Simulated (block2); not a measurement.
# PO (SMILES O=[P]) at DMRG/STO-3G

Aim: the vertical doublet–quartet gap of PO at DMRG/STO-3G, from 2 runs. 

The calculation is run with block2 0.5.4.

3 further runs of the same task are left out: 3 set aside as unsound or not needed.

**Experimental background.**

Q: How long is the bond?
A: Ultraviolet spectroscopy gives an equilibrium length $r_e = 1.4759$ Å [6]. An older compiled distance is $147.4$ pm [5]. Another old value, $1.449$ Å [4], is too short: it disagrees with the rotational constant below, whereas $1.4759$ Å fits it.

Q: What is the rotational constant?
A: For $^{31}\mathrm{P}^{16}\mathrm{O}$ in its $X\,^2\Pi$ ground state, the compiled $B_e$ is $0.7337$ cm$^{-1}$ [1].

Q: How far is the ground state split?
A: The two components of $X\,^2\Pi$ lie $223.8$ cm$^{-1}$ apart, an old value read from the heads of electronic bands [8].

Q: How strongly does PO bind an electron?
A: Compiled electron affinities of the neutral radical are $1.092$ eV [3] and $1.11$ eV [2], the latter being the older value. Spin-orbit coupling lowers neutral PO by half the doublet splitting, so a calculation without it overestimates the affinity by roughly $0.01$ eV on this account.

Q: How strong is the bond?
A: The compiled bond energy is $141$ kcal/mol [7]. Zero-point vibration takes up roughly $2$ kcal/mol of the well depth, so a static calculation should give a larger figure than a dissociation energy counted from the lowest vibrational level.

Sources

[1] a printed reference work, on spectroscopic constants of diatomic molecules
[2] a printed reference work, on molecular dipole moments, polarizabilities and electron affinities
[3] a printed reference work, on electron affinities of atoms and small molecules
[4] a printed reference work, on dissociation energies and lengths of chemical bonds
[5] a printed reference work, on bond energies and lengths of gaseous monoxides
[6] a printed reference work, on gas-phase molecular structures of inorganic molecules
[7] a printed reference work, on lone pairs, electronegativity and diatomic bond energies
[8] a printed reference work, on spectroscopic constants of diatomic molecules

This is context; the session makes no direct comparison.

### Step 1. The molecule

The species is PO (2 atoms), meant as a doublet with charge 0. As SMILES, `O=[P]`. Geometry: relaxed at PBE0-D4/def2-TZVP.

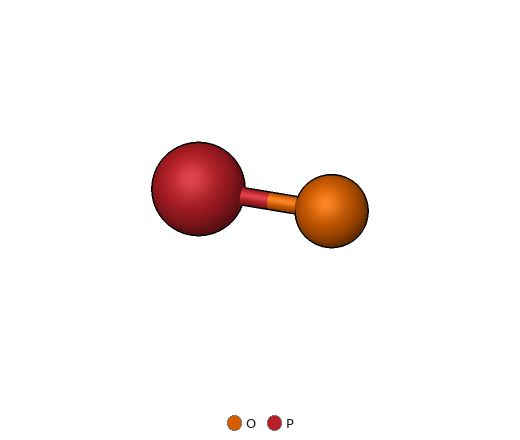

The structure, seen from a chosen angle (oxygen orange, phosphorus red).

### Step 2. The energy at DMRG/STO-3G

Contents of make_fcidump.py:

```python
from pyscf import ao2mo, cc, dft, gto, mcscf, mp, scf
from pyscf.tools import fcidump

mol = gto.M(atom=[
    ("O", (0.000000, -0.000000, -0.009450)),
    ("P", (-0.000000, 0.000000, 1.464540)),
], basis="sto-3g", spin=1, verbose=3, max_memory=2000)
print("nao: %d" % (mol.nao))
mf = scf.ROHF(mol)
mf.conv_tol = 1e-10
mf.max_cycle = 200
mf.kernel()
if not mf.converged:
    mf = mf.newton().run(mf.mo_coeff, mf.mo_occ)
print(f"SCF energy: {mf.e_tot:.10f}")
# single-reference ladder for comparison
ref = scf.UHF(mol).run(mf.make_rdm1(), conv_tol=1e-10)
pt = mp.MP2(ref, frozen=6).run()
mycc = cc.CCSD(ref, frozen=6)
mycc.max_cycle = 150
mycc.kernel()
print("E(MP2): %.10f" % (pt.e_tot))
if mycc.converged:
    print("CCSD total energy: %.10f" % (mycc.e_tot))
    print("E(CCSD(T)): %.10f" % (mycc.e_tot + mycc.ccsd_t()))
# a few density functionals on the same geometry and basis
ks = dft.UKS(mol, xc="blyp").set(conv_tol=1e-9, verbose=3).run(mf.make_rdm1())
if ks.converged:
    print("E(BLYP): %.8f" % (ks.e_tot))
ks = dft.UKS(mol, xc="r2scan").set(conv_tol=1e-9, verbose=3).run(mf.make_rdm1())
if ks.converged:
    print("E(r2SCAN): %.8f" % (ks.e_tot))
ks = dft.UKS(mol, xc="hse06").set(conv_tol=1e-9, verbose=3).run(mf.make_rdm1())
if ks.converged:
    print(f"E(HSE06): {ks.e_tot:.8f}")
ks = dft.UKS(mol, xc="m06l").set(conv_tol=1e-9, verbose=3).run(mf.make_rdm1())
if ks.converged:
    print(f"E(M06-L): {ks.e_tot:.8f}")
ks = dft.UKS(mol, xc="wb97x").set(conv_tol=1e-9, verbose=3).run(mf.make_rdm1())
if ks.converged:
    print("E(wB97X): %.8f" % (ks.e_tot))
# natural orbitals of MP2 give a compact matrix product state
occ_no, mo = mcscf.addons.make_natural_orbitals(mp.MP2(mf.to_uhf(), frozen=6).run())
mf.mo_coeff = mo
# write the integrals of the correlated orbitals
cas = mcscf.CASCI(mf, 8, 11)
h1, ecore = cas.get_h1eff()
fcidump.from_integrals("FCIDUMP", h1, cas.get_h2eff(), 8, 11, nuc=ecore, ms=1)
# FCI check
ci = mcscf.CASCI(mf, 8, (6, 5))
ci.fix_spin_(ss=0.75)
ci.fcisolver.conv_tol = 1e-10
ci.fcisolver.max_cycle = 200
ci.kernel()
print(f"FCI energy: {ci.e_tot:.10f}")
```

Contents of input.conf:

```
sym c1
orbitals FCIDUMP
nelec 11
spin 1
irrep 1
occ 2 2 2 2 2 1 0 0
cbias 0.2
schedule
0 25 1E-07 1E-04
3 50 1E-07 1E-04
5 100 1E-07 1E-05
7 100 1E-08 0.0
end
maxiter 13
sweep_tol 1E-06
fiedler
mem 1g
num_thrds 1
prefix ./tmp
outputlevel 2
onepdm
```

On the command line:

```sh
$ python make_fcidump.py && block2main input.conf
```

The log of the run:

```text
$ python make_fcidump.py
nao: 14
converged SCF energy = -410.676029280973
SCF energy: -410.6760292810
converged SCF energy = -410.676355956975  <S^2> = 0.75371345  2S+1 = 2.00371
E(UMP2) = -410.795480567936  E_corr = -0.119124610960967
E(SCS-UMP2) = -410.790031950199  E_corr = -0.113675993223462
E(UCCSD) = -410.7961983999286  E_corr = -0.1198424429534014
E(MP2): -410.7954805679
CCSD total energy: -410.7961983999
UCCSD(T) correction = -0.00698815652280163
E(CCSD(T)): -410.8031865565
converged SCF energy = -411.543783065864  <S^2> = 0.75013614  2S+1 = 2.0001361
E(BLYP): -411.54378307
converged SCF energy = -411.552105180931  <S^2> = 0.75039217  2S+1 = 2.0003921
E(r2SCAN): -411.55210518
converged SCF energy = -411.417970062136  <S^2> = 0.75046255  2S+1 = 2.0004625
E(HSE06): -411.41797006
SCF not converged.
SCF energy = -411.584671514096 after 50 cycles  <S^2> = 0.75023967  2S+1 = 2.0002397
converged SCF energy = -411.568890688384  <S^2> = 0.75031394  2S+1 = 2.0003139
E(wB97X): -411.56889069
E(UMP2) = -410.79550479771  E_corr = -0.11947551673739
E(SCS-UMP2) = -410.790461393765  E_corr = -0.114432112792244
CASCI E = -410.804870215402  E(CI) = -32.4108389020678  S^2 = 0.7500000
FCI energy: -410.8048702154

$ block2main input.conf

[... 61 lines left out ...]
 --> Site =    1-   2 .. Mmps =   10 Ndav =  19 E =   -409.9241584487 Error = 0.00e+00 FLOPS = 5.05e+08 Tdav = 0.00 T = 0.01
[... 16 lines left out ...]
 <-- Site =    4-   5 .. Mmps =   25 Ndav =   3 E =   -410.8048289095 Error = 1.32e-08 FLOPS = 5.86e+08 Tdav = 0.00 T = 0.01
[... 16 lines left out ...]
 --> Site =    3-   4 .. Mmps =   25 Ndav =   3 E =   -410.8048701932 Error = 7.82e-06 FLOPS = 9.03e+08 Tdav = 0.00 T = 0.02
[... 16 lines left out ...]
 <-- Site =    2-   3 .. Mmps =   50 Ndav =   1 E =   -410.8048701893 Error = 1.24e-08 FLOPS = 9.66e+08 Tdav = 0.00 T = 0.01
[... 16 lines left out ...]
 --> Site =    5-   6 .. Mmps =   50 Ndav =   1 E =   -410.8048701890 Error = 6.35e-13 FLOPS = 5.54e+08 Tdav = 0.00 T = 0.01
[... 16 lines left out ...]
 <-- Site =    0-   1 .. Mmps =   18 Ndav =   1 E =   -410.8048701890 Error = 3.00e-18 FLOPS = 3.80e+08 Tdav = 0.00 T = 0.01
[... 25 lines left out ...]
 <-- Site =    6-   7 .. Mmps =    3 Ndav =   2 E =   -410.8048701947 Error = 0.00e+00 FLOPS = 6.05e+08 Tdav = 0.00 T = 0.00
 <-- Site =    5-   6 .. Mmps =   10 Ndav =   2 E =   -410.8048702028 Error = 0.00e+00 FLOPS = 1.21e+09 Tdav = 0.00 T = 0.01
 <-- Site =    4-   5 .. Mmps =   18 Ndav =   2 E =   -410.8048702132 Error = 1.51e-14 FLOPS = 1.29e+09 Tdav = 0.00 T = 0.01
 <-- Site =    3-   4 .. Mmps =   32 Ndav =   1 E =   -410.8048702132 Error = 7.20e-15 FLOPS = 5.01e+08 Tdav = 0.00 T = 0.01
 <-- Site =    2-   3 .. Mmps =   35 Ndav =   1 E =   -410.8048702132 Error = 1.66e-19 FLOPS = 5.96e+08 Tdav = 0.00 T = 0.01
 <-- Site =    1-   2 .. Mmps =   15 Ndav =   1 E =   -410.8048702132 Error = 1.29e-17 FLOPS = 5.71e+08 Tdav = 0.00 T = 0.01
 <-- Site =    0-   1 .. Mmps =    4 Ndav =   1 E =   -410.8048702132 Error = 7.13e-18 FLOPS = 8.87e+07 Tdav = 0.00 T = 0.00
[... 9 lines left out ...]
DMRG Energy = -410.804870213208403
[... 23 lines left out ...]
Expectation | Direction =  forward | BRA bond dimension =   96 | KET bond dimension =   96
 --> Site =    0-   1 .. Nterms =           15 Error =  0.000000000000/ 0.000000000000 FLOPS = 3.32e+07 Tmult = 0.00 T = 0.00
 --> Site =    1-   2 .. Nterms =           13 Error =  0.000000000000/ 0.000000000000 FLOPS = 2.50e+08 Tmult = 0.00 T = 0.00
 --> Site =    2-   3 .. Nterms =           11 Error =  0.000000000000/ 0.000000000000 FLOPS = 2.76e+08 Tmult = 0.00 T = 0.00
 --> Site =    3-   4 .. Nterms =            9 Error =  0.000000000000/ 0.000000000000 FLOPS = 2.19e+08 Tmult = 0.00 T = 0.00
 --> Site =    4-   5 .. Nterms =            7 Error =  0.000000000000/ 0.000000000000 FLOPS = 4.18e+08 Tmult = 0.00 T = 0.00
 --> Site =    5-   6 .. Nterms =            5 Error =  0.000000000000/ 0.000000000000 FLOPS = 2.65e+08 Tmult = 0.00 T = 0.00
 --> Site =    6-   7 .. Nterms =            4 Error =  0.000000000000/ 0.000000000000 FLOPS = 6.88e+07 Tmult = 0.00 T = 0.00
Time elapsed =      0.024
Time sweep =        0.024 | 318 KFLOP/SWP
 | Dmem = 26.0 KB (22%) | Imem = 8.88 KB (93%) | Hmem = 228 KB | Wmem = 5.76 KB | MaxBmem = 20.2 KB | MaxRmem = 13.7 KB
 | Tread = 0.001 | Twrite = 0.001 | Tfpread = 0.000 | Tfpwrite = 0.000 | data = 52.2 KB | cpsd = 34.6 KB | Tasync = 0.000
 | Trot = 0.001 | Tctr = 0.000 | Tint = 0.000 | Tmid = 0.000 | Tdctr = 0.000 | Tdiag = 0.001 | Tinfo = 0.001
 | Teff = 0.005 | Texpt = 0.001 | Tblk = 0.020 | Tmve = 0.004

NPDM Sorting | Nsites =     8 | Nmaxops =  2 | DotSite = 2 | SymbolFree = T | Compressed = T | LowMem = F | Mem = 512 B
 Site =     0 ..  T = 0.000
 Site =     1 ..  T = 0.000
 Site =     2 ..  T = 0.000
 Site =     3 ..  T = 0.000
 Site =     4 ..  T = 0.000
 Site =     5 ..  T = 0.000
 Site =     6 ..  T = 0.000
Ttotal =      0.001

DMRG OCC =   1.998 1.989 1.960 1.965 1.878 1.039 0.131 0.040
```

Run time: 9.2 s. Hardware: 1 thread of Arm Neoverse V1, shared host; peak memory 0.19 GiB.

### Step 3. The quartet: the energy at DMRG/STO-3G

Contents of prepare.py:

```python
from pyscf import ao2mo, cc, dft, gto, mcscf, mp, scf
from pyscf.tools import fcidump

mol = gto.M(atom="""
O      0.000000     0.000000    -0.009450
P      0.000000     0.000000     1.464540
""", basis="sto-3g", spin=3, verbose=3)
print("nao = %d" % (mol.nao))
mf = scf.ROHF(mol)
mf.conv_tol = 1e-10
mf.max_cycle = 200
mf.kernel()
if not mf.converged:
    mf = mf.newton().run(mf.mo_coeff, mf.mo_occ)
print("SCF energy = %.10f" % (mf.e_tot))
# single-reference ladder for comparison
ref = scf.UHF(mol).run(mf.make_rdm1(), conv_tol=1e-10)
pt = mp.MP2(ref, frozen=6).run()
mycc = cc.CCSD(ref, frozen=6)
mycc.max_cycle = 150
mycc.kernel()
print(f"E(MP2) = {pt.e_tot:.10f}")
if mycc.converged:
    print(f"E(CCSD) = {mycc.e_tot:.10f}")
    print("CCSD(T) total energy = %.10f" % (mycc.e_tot + mycc.ccsd_t()))
# a few density functionals on the same geometry and basis
ks = dft.UKS(mol, xc="blyp").set(conv_tol=1e-9, verbose=3).run(mf.make_rdm1())
if ks.converged:
    print(f"E(BLYP) = {ks.e_tot:.8f}")
ks = dft.UKS(mol, xc="r2scan").set(conv_tol=1e-9, verbose=3).run(mf.make_rdm1())
if ks.converged:
    print("E(r2SCAN) = %.8f" % (ks.e_tot))
ks = dft.UKS(mol, xc="hse06").set(conv_tol=1e-9, verbose=3).run(mf.make_rdm1())
if ks.converged:
    print(f"E(HSE06) = {ks.e_tot:.8f}")
ks = dft.UKS(mol, xc="m06l").set(conv_tol=1e-9, verbose=3).run(mf.make_rdm1())
if ks.converged:
    print("E(M06-L) = %.8f" % (ks.e_tot))
ks = dft.UKS(mol, xc="wb97x").set(conv_tol=1e-9, verbose=3).run(mf.make_rdm1())
if ks.converged:
    print(f"E(wB97X) = {ks.e_tot:.8f}")
# natural orbitals of MP2 give a compact matrix product state
occ_no, mo = mcscf.addons.make_natural_orbitals(mp.MP2(mf.to_uhf(), frozen=6).run())
mf.mo_coeff = mo
# FCIDUMP for the DMRG program
cas = mcscf.CASCI(mf, 8, 11)
h1, ecore = cas.get_h1eff()
fcidump.from_integrals("FCIDUMP", h1, cas.get_h2eff(), 8, 11, nuc=ecore, ms=3)
# exact diagonalisation in the same space
ci = mcscf.CASCI(mf, 8, (7, 4))
ci.fix_spin_(ss=3.75)
ci.fcisolver.conv_tol = 1e-10
ci.fcisolver.max_cycle = 200
ci.kernel()
print(f"exact diagonalisation = {ci.e_tot:.10f}")
```

Contents of dmrg.conf:

```
sym c1
orbitals FCIDUMP
nelec 11
spin 3
irrep 1
occ 2 2 2 2 1 1 1 0
cbias 0.2
schedule
0 25 1E-07 1E-04
4 50 1E-07 1E-04
6 100 1E-07 1E-05
8 100 1E-08 0.0
end
maxiter 14
sweep_tol 1E-07
gaopt default
mem 1g
num_thrds 1
prefix ./tmp
outputlevel 1
onepdm
```

On the command line:

```sh
$ python prepare.py && block2main dmrg.conf
```

The log of the run:

```text
$ python prepare.py
nao = 14
converged SCF energy = -410.559070245688
SCF energy = -410.5590702457
converged SCF energy = -410.56004323008  <S^2> = 3.7527936  2S+1 = 4.0013966
E(UMP2) = -410.597335274512  E_corr = -0.0372920444323612
E(SCS-UMP2) = -410.591950678962  E_corr = -0.0319074488822823
E(UCCSD) = -410.6174040637995  E_corr = -0.05736083371985028
E(MP2) = -410.5973352745
E(CCSD) = -410.6174040638
UCCSD(T) correction = -0.00241495106987673
CCSD(T) total energy = -410.6198190149

WARN: HOMO 0.0320942268377823 >= LUMO -0.124864668268992

WARN: HOMO 0.0281874534384912 >= LUMO -0.160996472910564

WARN: HOMO 0.0235300877380732 >= LUMO -0.138254792046544

WARN: HOMO 0.0225304635863248 >= LUMO -0.141174897372905

WARN: HOMO 0.0225701921474672 >= LUMO -0.143887859344677

WARN: HOMO 0.0222256818968724 >= LUMO -0.14357446184332

WARN: HOMO 0.022189934260719 >= LUMO -0.143027238481544

WARN: HOMO 0.0222142416319935 >= LUMO -0.142947894919342

WARN: HOMO 0.0222146589320108 >= LUMO -0.142942483751508

WARN: HOMO 0.0222146480641934 >= LUMO -0.142942428311787

WARN: HOMO 0.0222146793176913 >= LUMO -0.142942335885975

converged SCF energy = -411.364901308567  <S^2> = 3.7505645  2S+1 = 4.0002822
E(BLYP) = -411.36490131

WARN: HOMO 0.00556039190647966 >= LUMO -0.113701499074967

WARN: HOMO -0.000918249910228524 >= LUMO -0.152374960206105

[... 4 lines left out ...]
WARN: HOMO -0.00205677752912377 >= LUMO -0.135651118800422
[... 5 lines left out ...]
WARN: HOMO -0.00204106375382952 >= LUMO -0.135577198329813
[... 6 lines left out ...]
WARN: HOMO -0.0281121024185043 >= LUMO -0.0885895109707749
[... 5 lines left out ...]
WARN: HOMO -0.0331982652706452 >= LUMO -0.110601278315343
[... 5 lines left out ...]
WARN: HOMO -0.0332176081480682 >= LUMO -0.110846754289496
[... 5 lines left out ...]
converged SCF energy = -411.248452494415  <S^2> = 3.7518789  2S+1 = 4.0009393
[... 6 lines left out ...]
WARN: HOMO 0.00399977233739728 >= LUMO -0.13907545510193
[... 5 lines left out ...]
WARN: HOMO 0.00295216582450062 >= LUMO -0.144685789746953
[... 5 lines left out ...]
WARN: HOMO 0.00295276540682959 >= LUMO -0.144675217802913
[... 45 lines left out ...]
integral sym error =            0
[... 33 lines left out ...]
Sweep =    6 | Direction =  forward | Bond dimension =  100 | Noise =  1.00e-05 | Dav threshold =  1.00e-07
Time elapsed =      0.419 | E =    -410.6459955979 | DE = 6.39e-10 | DW = 1.25886e-11

Sweep =    7 | Direction = backward | Bond dimension =  100 | Noise =  1.00e-05 | Dav threshold =  1.00e-07
Time elapsed =      0.485 | E =    -410.6459955979 | DE = 2.13e-14 | DW = 3.97405e-12

Sweep =    8 | Direction =  forward | Bond dimension =  100 | Noise =  0.00e+00 | Dav threshold =  1.00e-08
Time elapsed =      0.536 | E =    -410.6459956169 | DE = -1.89e-08 | DW = 1.93234e-16

Final canonical form =  LLLLLLLC 6
DMRG Energy = -410.645995616859238
npdm string = ['(C+D)0']

Build NPDM MPO | Nsites =     8 | Nmaxops =  2 | SymbolFree = T | Cutoff = 0.00e+00
 Site =     0 /     8 .. L =        4 R =        1 M =            0 Tmid = 0.000 T = 0.000
 Site =     1 /     8 .. L =        4 R =       15 M =           15 Tmid = 0.000 T = 0.000
 Site =     2 /     8 .. L =        4 R =       13 M =           13 Tmid = 0.000 T = 0.000
 Site =     3 /     8 .. L =        4 R =       11 M =           11 Tmid = 0.000 T = 0.000
 Site =     4 /     8 .. L =        4 R =        9 M =            9 Tmid = 0.000 T = 0.000
 Site =     5 /     8 .. L =        4 R =        7 M =            7 Tmid = 0.000 T = 0.000
 Site =     6 /     8 .. L =        4 R =        5 M =            5 Tmid = 0.000 T = 0.000
 Site =     7 /     8 .. L =        1 R =        4 M =            4 Tmid = 0.000 T = 0.000
Ttotal =      0.000

Expectation | Direction = backward | BRA bond dimension =  100 | KET bond dimension =  100
Time elapsed =      0.021
NPDM Sorting | Nsites =     8 | Nmaxops =  2 | DotSite = 2 | SymbolFree = T | Compressed = T | LowMem = F | Mem = 512 B
Ttotal =      0.000

DMRG OCC =   1.996 1.989 1.002 1.992 1.000 1.009 1.978 0.034
```

It took 6.5 s on 1 thread of Arm Neoverse V1, shared host; peak memory 0.17 GiB.

### Step 4. Outcome

Level: DMRG/STO-3G, 6 core orbitals frozen.

| quantity | value |
| --- | --- |
| run 1, DMRG/STO-3G: total energy | -410.80487 Eh |
| quartet: total energy | -410.64600 Eh |
| vertical energy of the quartet above the doublet | 4.323 eV |

What this shows: At this shape the quartet lies 4.32 eV (100 kcal/mol) above the doublet. In a minimal basis such a difference can be off by several eV, whatever the method.
